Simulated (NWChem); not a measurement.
# GeH3Cl (chlorogermane) at 4 levels

Aim: a comparison of 4 runs (TDA-SVWN5/DGauss-DZVP, TDA-SVWN5/LANL2DZ, TDA-SVWN5/jorge-DZP, TDA-SVWN5/SBKJC-VDZ) of GeH3Cl (chlorogermane). 

Program for the calculation: NWChem 7.3.0.

5 further runs of the same task are left out: 5 set aside as unsound or not needed.

**Experimental background.**

The values here refer to the free GeH₃Cl molecule, a symmetric top of C₃ᵥ symmetry, and all are compiled values from reference works. The Ge–Cl bond length is 2.150 Å, from infrared and microwave spectroscopy of the gas [3]. The total electric dipole moment in the gas phase is 2.13 ± 0.02 D [2].

Vibrational spectroscopy of the gas gives all six fundamentals, three of species a₁ and three doubly degenerate ones of species e. The Ge–H stretches lie at 2121 cm⁻¹ (ν₁, a₁) and 2129.1 cm⁻¹ (ν₄, e) [1]. The GeH₃ deformations follow at 848 cm⁻¹ (ν₂, a₁) and 874.7 cm⁻¹ (ν₅, e), and the GeH₃ rock at 603.9 cm⁻¹ (ν₆, e) [1]. The lowest fundamental, mainly the Ge–Cl stretch, is at 423 cm⁻¹ (ν₃, a₁) [1]. The two Ge–H stretches are thus only about 8 cm⁻¹ apart, with the degenerate one higher, while the two deformations differ by about 27 cm⁻¹ in the same order.

These are observed fundamentals, and anharmonicity places the two Ge–H stretches some tens of cm⁻¹ below the corresponding harmonic frequencies, with much smaller effects expected for the Ge–Cl stretch. The compiled values suit a general check of a calculation better than a fine test.

Sources

[1] a printed reference work, on vibrational frequencies of small polyatomic molecules
[2] a printed reference work, on gas-phase electric dipole moments of inorganic molecules
[3] a printed reference work, on gas-phase molecular structures, bond lengths and angles

This is context; the session makes no direct comparison.

### 1 The molecule

GeH3Cl has 5 atoms, charge 0, and is taken as a singlet. As SMILES, `[Cl][GeH3]`. The coordinates come from a PBE0-D4/def2-TZVP relaxation.

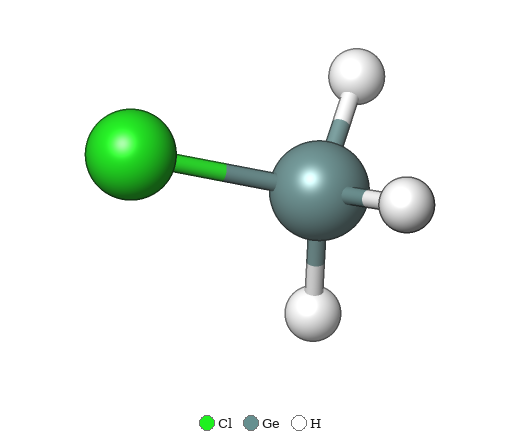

Viewed from a chosen angle; chlorine green, germanium teal, hydrogen white.

### 2 The vertical excitations at TDA-SVWN5/DGauss-DZVP (run 1)

a.nw reads:

```
start a
title "ClGeH3 SVWN5"
memory total 2200 mb
geometry units bohr noautosym nocenter noautoz
Cl  -3.54474826  -0.04743213   1.21188136
Ge   0.30575769  -0.02626719  -0.11451740
H    0.30311207   1.24003828  -2.71761514
H    1.16974047  -2.78488939  -0.26569549
H    1.86043537   1.47946658   1.80790098
end
basis "ao basis" spherical bse
* library DGauss-DZVP
end
dft
xc slater vwn_5
grid fine
convergence energy 1e-08
iterations 100
mulliken
print low
end
tddft
cis
nroots 4
notriplet
end
task tddft energy
```

Run with:

```bash
$ nwchem a.nw > a.out
```

What it wrote:

```text
[...]
 d= 0,ls=0.0,diis     1  -2533.8559634398 -2.71D+03  2.56D-02  4.34D-01     1.4
[...]
 d= 0,ls=0.0,diis     8  -2533.9032732879 -2.73D-09  2.13D-06  9.51D-09     6.0
         Total DFT energy =    -2533.903273287872
      One electron energy =    -3880.323368111889
           Coulomb energy =     1273.501468306453
    Exchange-Corr. energy =     -103.475195636813
 Nuclear repulsion energy =      176.393822154376
[...]
         Spin multiplicity :       1
[...]
              XC Information
              --------------
                 Slater Exchange Functional   1.00 local
               VWN V Correlation Functional   1.00 local
[...]
         Wavefunction type : Restricted singlets
          No. of electrons :      52
[...]
  Root   1 singlet a              0.226480567 a.u.                6.1629 eV
[...]
     Dipole Oscillator Strength                    0.0163797765
[...]
     Total Oscillator Strength                     0.0163808082
[...]
  Root   2 singlet a              0.226484676 a.u.                6.1630 eV
[...]
  Root   3 singlet a              0.291482751 a.u.                7.9317 eV
[...]
     Dipole Oscillator Strength                    0.0073205888
[...]
     Total Oscillator Strength                     0.0073214748
[...]
  Root   4 singlet a              0.291487761 a.u.                7.9318 eV
[...]
     Dipole Oscillator Strength                    0.0073313571
[...]
     Total Oscillator Strength                     0.0073322434
[...]
```

Wall time 18 s (1 thread of AMD EPYC 7R43 (Zen 3), shared host); peak memory 0.11 GiB.

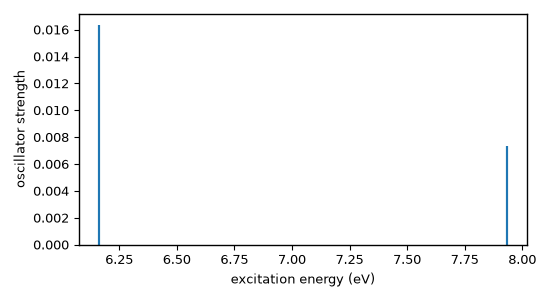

Vertical excitations as sticks.

The roots found:

```tsv
excited state	energy (eV)	strength	label
1	6.163	0.0164	singlet a
2	6.163	0.0164	singlet a
3	7.932	0.0073	singlet a
4	7.932	0.0073	singlet a
```

### 3 The excited states at TDA-SVWN5/LANL2DZ (core potential) (run 2)

work.xyz reads:

```xyz
5
ClGeH3 SVWN5
Cl    -1.875800    -0.025100     0.641300
Ge     0.161800    -0.013900    -0.060600
H      0.160400     0.656200    -1.438100
H      0.619000    -1.473700    -0.140600
H      0.984500     0.782900     0.956700
```

work.nw reads:

```
start work
title "ClGeH3 SVWN5"
memory total 2200 mb
charge 0

geometry units angstroms noautosym nocenter noautoz
  load format xyz work.xyz
end

basis spherical bse
  * library LANL2DZ
end

ecp bse
  Cl library LANL2DZ
  Ge library LANL2DZ
end

dft
  xc slater vwn_5
  grid fine
  convergence energy 1e-08
  iterations 100
  mulliken
  print low
end

tddft
  cis
  nroots 4
  notriplet
end

task tddft energy
```

Run with:

```bash
$ nwchem work.nw > work.out
```

What it wrote:

```text
[...]
 d= 0,ls=0.0,diis     1    -20.3677730082 -3.57D+01  4.62D-02  1.17D-01     0.3
[...]
 d= 0,ls=0.0,diis     7    -20.3992473757 -5.03D-09  3.53D-07  2.43D-11     0.8
         Total DFT energy =      -20.399247375701
      One electron energy =      -62.395398017127
           Coulomb energy =       31.574135240712
    Exchange-Corr. energy =       -4.942572669067
 Nuclear repulsion energy =       15.364588069781
[...]
         Spin multiplicity :       1
[...]
              XC Information
              --------------
                 Slater Exchange Functional   1.00 local
               VWN V Correlation Functional   1.00 local
[...]
         Wavefunction type : Restricted singlets
          No. of electrons :      14
[...]
  Root   1 singlet a              0.226233560 a.u.                6.1561 eV
[...]
     Dipole Oscillator Strength                    0.0062251046
[...]
     Total Oscillator Strength                     0.0062258811
[...]
  Root   2 singlet a              0.226237186 a.u.                6.1562 eV
[...]
  Root   3 singlet a              0.300686338 a.u.                8.1821 eV
[...]
     Dipole Oscillator Strength                    0.0066707704
[...]
     Total Oscillator Strength                     0.0066712054
[...]
  Root   4 singlet a              0.307892767 a.u.                8.3782 eV
[...]
     Dipole Oscillator Strength                    0.0077821618
[...]
     Total Oscillator Strength                     0.0077850652
[...]
```

Wall time 2.9 s (1 thread of AMD EPYC 7R43 (Zen 3), shared host); peak memory 0.11 GiB.

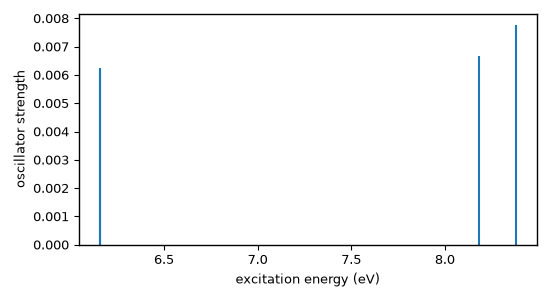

Vertical excitations as sticks.

The roots found:

```tsv
excited state	energy (eV)	strength	label
1	6.156	0.0062	singlet a
2	6.156	0.0062	singlet a
3	8.182	0.0067	singlet a
4	8.378	0.0078	singlet a
```

Run 3 isn't shown in full; the table further down has it.

### 4 The excited states at TDA-SVWN5/SBKJC-VDZ (core potential) (run 4)

job.xyz reads:

```xyz
5

Cl    -1.875800    -0.025100     0.641300
Ge     0.161800    -0.013900    -0.060600
H      0.160400     0.656200    -1.438100
H      0.619000    -1.473700    -0.140600
H      0.984500     0.782900     0.956700
```

job.nw reads:

```
start job
memory 2200 mb
charge 0
geometry noautosym nocenter noautoz
   load format xyz job.xyz
end
basis spherical bse
   * library SBKJC-VDZ
end
ecp bse
   Cl library SBKJC-VDZ
   Ge library SBKJC-VDZ
end
dft
   xc slater vwn_5
   mult 1
   grid fine
   convergence energy 1e-08
   maxiter 100
   mulliken
   noprint "final vectors analysis"
end
tddft
   cis
   nroots 4
   notriplet
end
task tddft energy
```

Run with:

```bash
$ nwchem job.nw > job.out
```

What it wrote:

```text
[...]
          Wavefunction type:  closed shell.
          No. of atoms     :     5
          No. of electrons :    14
[...]
          Charge           :     0
          Spin multiplicity:     1
[...]
          AO basis - number of functions:    22
[...]
              XC Information
              --------------
                        Slater Exchange Functional  1.000 local
                      VWN V Correlation Functional  1.000 local
[...]
 d= 0,ls=0.0,diis     1    -20.3897342000 -3.58D+01  4.82D-02  1.22D-01     0.3
[...]
 d= 0,ls=0.0,diis     7    -20.4226478013 -4.90D-09  4.71D-07  3.14D-11     1.0
         Total DFT energy =      -20.422647801278
      One electron energy =      -62.386795623686
           Coulomb energy =       31.518474831711
    Exchange-Corr. energy =       -4.918915079084
 Nuclear repulsion energy =       15.364588069781
[...]
  Root   1 singlet a              0.222490857 a.u.                6.0543 eV
[...]
     Dipole Oscillator Strength                    0.0111751095
[...]
     Total Oscillator Strength                     0.0111760159
[...]
  Root   2 singlet a              0.222494293 a.u.                6.0544 eV
[...]
  Root   3 singlet a              0.305200887 a.u.                8.3049 eV
[...]
     Dipole Oscillator Strength                    0.0157486721
[...]
     Total Oscillator Strength                     0.0157512349
[...]
  Root   4 singlet a              0.324792616 a.u.                8.8381 eV
[...]
     Dipole Oscillator Strength                    0.0063476849
[...]
     Total Oscillator Strength                     0.0063478683
[...]
```

Run time: 3.3 s. Hardware: 1 thread of AMD EPYC 7R43 (Zen 3), shared host; peak memory 0.11 GiB.

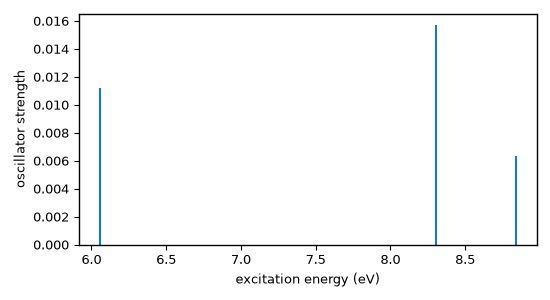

Vertical excitations as sticks.

The roots found:

```tsv
excited state	energy (eV)	strength	label
1	6.054	0.0112	singlet a
2	6.054	0.0112	singlet a
3	8.305	0.0157	singlet a
4	8.838	0.0063	singlet a
```

### 5 The series

```tsv
run	level	core potential	energy (Eh)	lowest excitation energy (eV)	wall time
1	TDA-SVWN5/DGauss-DZVP	–	-2533.903273	6.16	18 s
2	TDA-SVWN5/LANL2DZ (core potential)	LANL2DZ	-20.399247	6.16	2.9 s
3	TDA-SVWN5/jorge-DZP	–	-2534.321004	6.25	32 s
4	TDA-SVWN5/SBKJC-VDZ (core potential)	SBKJC-VDZ	-20.422648	6.05	3.3 s
```

### 6 Summary of results

```
                                                      quantity         value
                      run 4: ground-state or mean-field energy  -20.42265 Eh
run 4: dipole moment (of the density that the program reports)        2.92 D
                       run 4: lowest singlet excitation energy       6.05 eV
```

In words: Some runs of one species differ in core potentials or relativity; totals across that change don't compare. All runs together took 56 s, the longest 32 s.
